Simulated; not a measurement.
# A series on the rocksalt structure: LiCl, NaCl, KCl: table of relaxed lattice constants and trends

Wanted for a series on the rocksalt structure: LiCl, NaCl, KCl: a table of relaxed lattice constants and trends.

All numbers are computed with an electronic-structure code through its Python package. Level of theory: DFT PBE, plane waves, PAW.

**Measured values to compare with.**

A printed reference work, data compilation reports, for a bulk crystal of LiCl at 298.15 K: lattice constant a 5.13988 Å.

How close the calculation comes is told below.

## 1. The structure

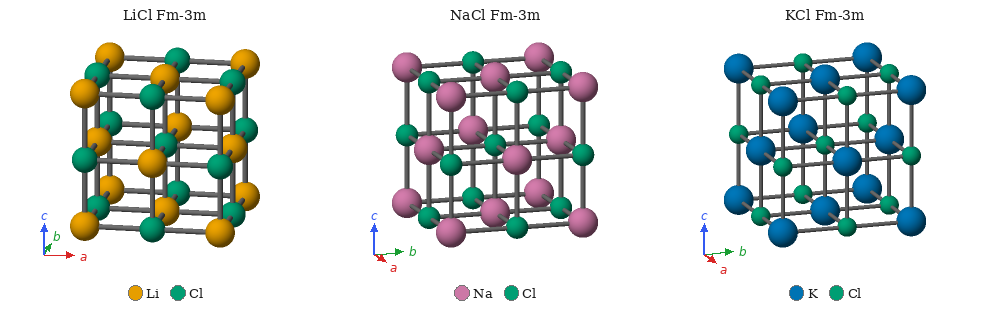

The starting structures, one conventional cell each, each at its own scale.

No structure file is read: the coordinates are typed or built in the script.

## 2. The code

The input, series_licl.py:

```python
"""A chemical series on the rocksalt structure: relaxed cells and their trends."""

import warnings

import dft as az
import numpy as np
import pandas as pd


def rocksalt(first, second, a):
    return az.Crystal.rocksalt(first, second, a=a)


def run_phase(name, crystal, relax=True):
    calc = (
        crystal.calculation()
        .functional("PBE")
        .scf(tolerance=1e-09)
        .basis(460)
        .kpoints(spacing=0.3)
        .occupations("fermi_dirac", width=0.02)
        .stress()
        .band_table()
    )
    if relax:
        calc = calc.relax(force_tolerance=0.03, max_steps=60, cell=True)
    return calc.run(threads=1)

def bulk_modulus(name, outcome, step=0.015):
    # B = -V dP/dV from the pressures of two uniformly scaled cells, atoms held at their fractions
    pressure = []
    for factor in (1 - step, 1.0, 1 + step):
        cell = az.Crystal(lattice=az.Lattice.of(outcome.lattice.cell_ang * factor ** (1 / 3)))
        for site in outcome.report["lattice"]["sites"]:
            cell = cell.atom(site["symbol"], site["position_frac"])
        pressure.append(np.trace(run_phase(name, cell, relax=False).report["stress_gpa"]) / 3)
    slope, bend = (pressure[0] - pressure[2]) / (2 * step), abs(pressure[0] + pressure[2] - 2 * pressure[1])
    # a jump of mesh or basis between the cells shows as a kink: no modulus then
    return float(slope) if bend < 12 * step**2 * abs(slope) + 0.15 and abs(pressure[1]) < 1.5 else float("nan")


def volume_per_atom(outcome):
    return abs(np.linalg.det(outcome.lattice.cell_ang)) / len(outcome.lattice.sites)


def gap_ev(outcome):
    # nan where the run reports no band edges: a metal, overlapping bands, or a gap that is small against the smearing
    edges = outcome.report.get("band_edges_ev")
    return edges[1] - edges[0] if edges else float("nan")

# the lattice constants below are starting guesses
warnings.simplefilter("ignore")

phases = {}
phases["LiCl"] = rocksalt("Li", "Cl", 5.13)
phases["NaCl"] = rocksalt("Na", "Cl", 5.98)
phases["KCl"] = rocksalt("K", "Cl", 6.8)

done = {}
for name, crystal in phases.items():
    try:
        done[name] = run_phase(name, crystal)
    except az.NonConvergedError as error:
        print(name, "did not converge:", str(error)[:120])

rows = [(name, (4 * len(o.lattice.sites) * volume_per_atom(o)) ** (1 / 3), volume_per_atom(o), gap_ev(o), bulk_modulus(name, o)) for name, o in done.items()]
print(pd.DataFrame(rows, columns=["compound", "a (A)", "V (A^3/atom)", "gap on mesh (eV)", "B (GPa)"]).round(4).to_string(index=False))
```

## 3. The calls as engine input

The package turns the script's settings into the engine's input (first run):

```yaml
crystal:
  lattice:
    - [0.0, 2.565, 2.565]
    - [2.565, 0.0, 2.565]
    - [2.565, 2.565, 0.0]
  atoms:
    - { symbol: Li, position: [0.0, 0.0, 0.0] }
    - { symbol: Cl, position: [0.5, 0.5, 0.5] }
basis:
  ecutwfc: 460.0
kpoints:
  mp_grid:
    kspacing: 0.3
hamiltonian:
  xc: pbe
scf:
  convergence:
    dr2_threshold: 1.0e-09
  occupations:
    method: fermi_dirac
    width: 0.02
relax:
  f_tol: 0.03
  max_steps: 60
  cell: {}
output:
  stress: true
  eigenvalues: true
```

## 4. The run

Run with:

```console
> python series_licl.py
```

The log of the run:

```text
compound  a (A)  V (A^3/atom)  gap on mesh (eV)  B (GPa)
    LiCl 5.1503       17.0765            6.2594  31.8383
    NaCl 5.6971       23.1132            4.9935  23.6013
     KCl 6.3878       32.5816            5.0374  16.0432
```

Run time: 23 s. Hardware: 1 thread of Arm Neoverse V2, shared host; peak memory 0.46 GiB.

## 5. The runs side by side

One row for each of the 12 runs:

| run | kind of run | system | energy (eV/atom) | final volume (Å³/atom) | pressure (GPa) | gap on the mesh (eV) | SCF cycles in all | CPU time (s) |
| --- | --- | --- | --- | --- | --- | --- | --- | --- |
| 1 | relaxation | LiCl (2 atoms) | -643.9170 | 17.08 | 0.00 | 6.26 | 19 | 2.9 |
| 2 | relaxation | NaCl (2 atoms) | -1284.7776 | 23.11 | -0.01 | 4.99 | 33 | 5.1 |
| 3 | relaxation | KCl (2 atoms) | -1310.6131 | 32.58 | -0.05 | 5.04 | 32 | 6.1 |
| 4 | single point | LiCl (2 atoms) | -643.9166 | 16.82 | 0.50 | 6.35 | 6 | 0.68 |
| 5 | single point | LiCl (2 atoms) | -643.9170 | 17.08 | 0.00 | 6.26 | 7 | 0.67 |
| 6 | single point | LiCl (2 atoms) | -643.9166 | 17.33 | -0.46 | 6.18 | 6 | 0.66 |
| 7 | single point | NaCl (2 atoms) | -1284.7773 | 22.77 | 0.35 | 5.05 | 9 | 0.77 |
| 8 | single point | NaCl (2 atoms) | -1284.7776 | 23.11 | -0.01 | 4.99 | 9 | 0.72 |
| 9 | single point | NaCl (2 atoms) | -1284.7772 | 23.46 | -0.35 | 4.94 | 9 | 0.74 |
| 10 | single point | KCl (2 atoms) | -1310.6128 | 32.09 | 0.20 | 5.09 | 6 | 0.88 |
| 11 | single point | KCl (2 atoms) | -1310.6131 | 32.58 | -0.05 | 5.04 | 6 | 0.83 |
| 12 | single point | KCl (2 atoms) | -1310.6126 | 33.07 | -0.28 | 4.99 | 6 | 0.83 |

Totals carry meaning only in balanced differences at one level of theory.

## 6. Path of the relaxation of run 1

Step by step:

```
step  E - E(step 1) (eV/cell)  largest force component (eV/Å)  pressure (GPa)  volume (Å³)
   1                   0.0000                          0.0000            0.39        33.75
   2                  -0.0004                          0.0000            0.13        34.02
   3                  -0.0005                          0.0000            0.00        34.15
   4                  -0.0005                          0.0000            0.00        34.15
```

Step 1 is the start. Step 4 repeats the geometry before it on a plane-wave basis chosen anew for that cell, so its energy need not be comparable with the rows above.

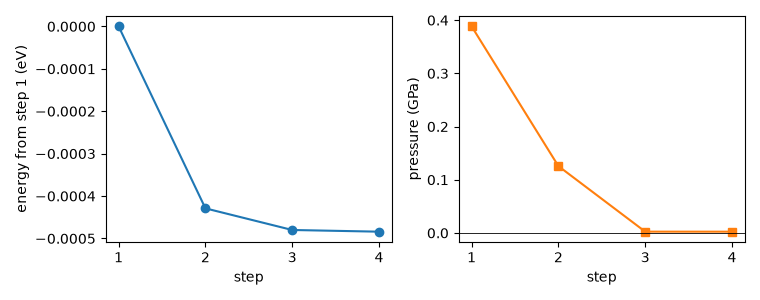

Energy and pressure along the relaxation.

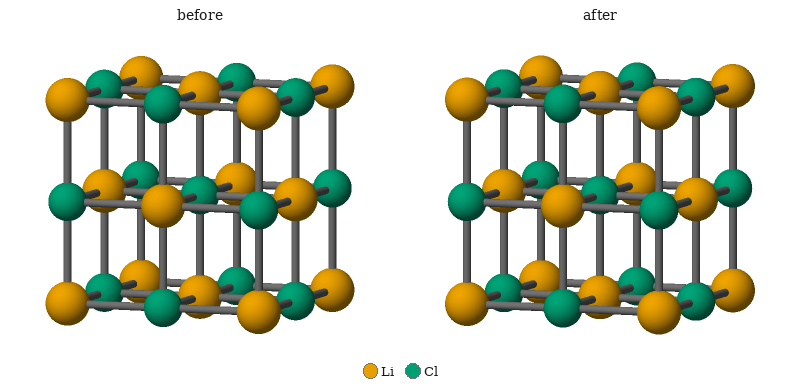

The structure before (left) and after (right) the relaxation, drawn at the same scale. The change is too small to see at this scale.

Lengths and angles in the start's conventional setting:

|  | before | after | change |
| --- | --- | --- | --- |
| a (Å) | 5.130 | 5.150 | +0.4 % |
| b (Å) | 5.130 | 5.150 | +0.4 % |
| c (Å) | 5.130 | 5.150 | +0.4 % |
| volume (Å³/atom) | 16.88 | 17.08 | +1.2 % |
| shortest distance (Å) | 2.565 | 2.575 | +0.4 % |
| space group (0.01 Å) | Fm-3m | Fm-3m | same |

Forces and stress were held to the start's 48 operations: a distortion of lower symmetry was not tested.

## 7. Path of the relaxation of run 2

The steps of the relaxation:

| step | energy from step 1 (eV/cell) | largest force component (eV/Å) | pressure (GPa) | volume (Å³) |
| --- | --- | --- | --- | --- |
| 1 | 0.0000 | 0.0000 | -2.47 | 53.46 |
| 2 | -0.0454 | 0.0000 | -1.52 | 49.90 |
| 3 | -0.0623 | 0.0000 | 0.63 | 45.07 |
| 4 | -0.0644 | 0.0000 | -0.01 | 46.23 |
| 5 | -0.0641 | 0.0000 | -0.01 | 46.23 |

Step 1 is the start. Step 5 repeats the geometry before it on a plane-wave basis chosen anew for that cell, so its energy need not be comparable with the rows above.

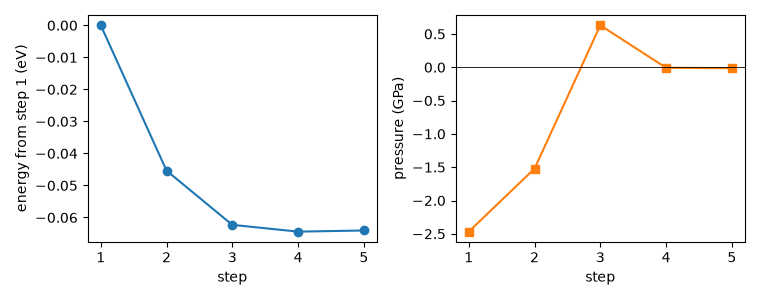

Energy and pressure along the relaxation.

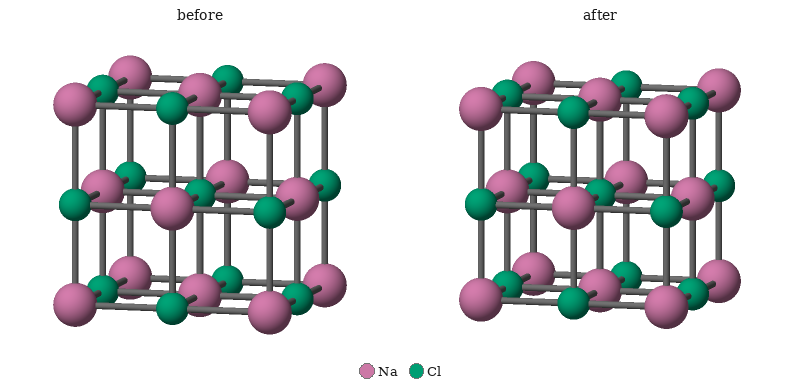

The structure before (left) and after (right) the relaxation, drawn at the same scale.

Lengths and angles in the start's conventional setting:

|  | before | after | change |
| --- | --- | --- | --- |
| a (Å) | 5.980 | 5.697 | -4.7 % |
| b (Å) | 5.980 | 5.697 | -4.7 % |
| c (Å) | 5.980 | 5.697 | -4.7 % |
| volume (Å³/atom) | 26.73 | 23.11 | -13.5 % |
| shortest distance (Å) | 2.990 | 2.849 | -4.7 % |
| space group (0.01 Å) | Fm-3m | Fm-3m | same |

The run keeps the 48 symmetry operations of the start, so it could not have lowered the symmetry.

## 8. Summary of results

| quantity | value |
| --- | --- |
| runs compared | 12 |
| LiCl (run 1): relaxed volume, space group | 17.08 Å³/atom, Fm-3m |
| NaCl (run 2): relaxed volume, space group | 23.11 Å³/atom, Fm-3m |
| KCl (run 3): relaxed volume, space group | 32.58 Å³/atom, Fm-3m |

**Reading.** From smallest to largest: LiCl (17.08 Å³), NaCl (23.11 Å³) and KCl (32.58 Å³). The largest is 91 % above the smallest. Measured lattice constant a of LiCl: 5.13988 Å (298.15 K; a printed reference work, data compilation). This calculation gives 5.150 Å (+0.2 %). That is the cell relaxed with PBE, without thermal expansion or zero-point motion. In run 1, the volume grew by 1.2 % over 2 moves, and the space group stayed Fm-3m. In run 2, the volume shrank by 13.5 % over 3 moves, and the space group stayed Fm-3m. Notes:
- Along an axis with an odd division the mesh misses the point at one half; a gap read on a finite mesh is an upper bound on this functional's gap.
- The program warned that this SCF threshold is loose for forces or stresses.
- The bulk modulus is taken at fixed shape and positions, an upper value where these are free.
- Pressure is positive in compression.
- The cells are built on a prototype by substitution; a member may or may not take this structure in nature.
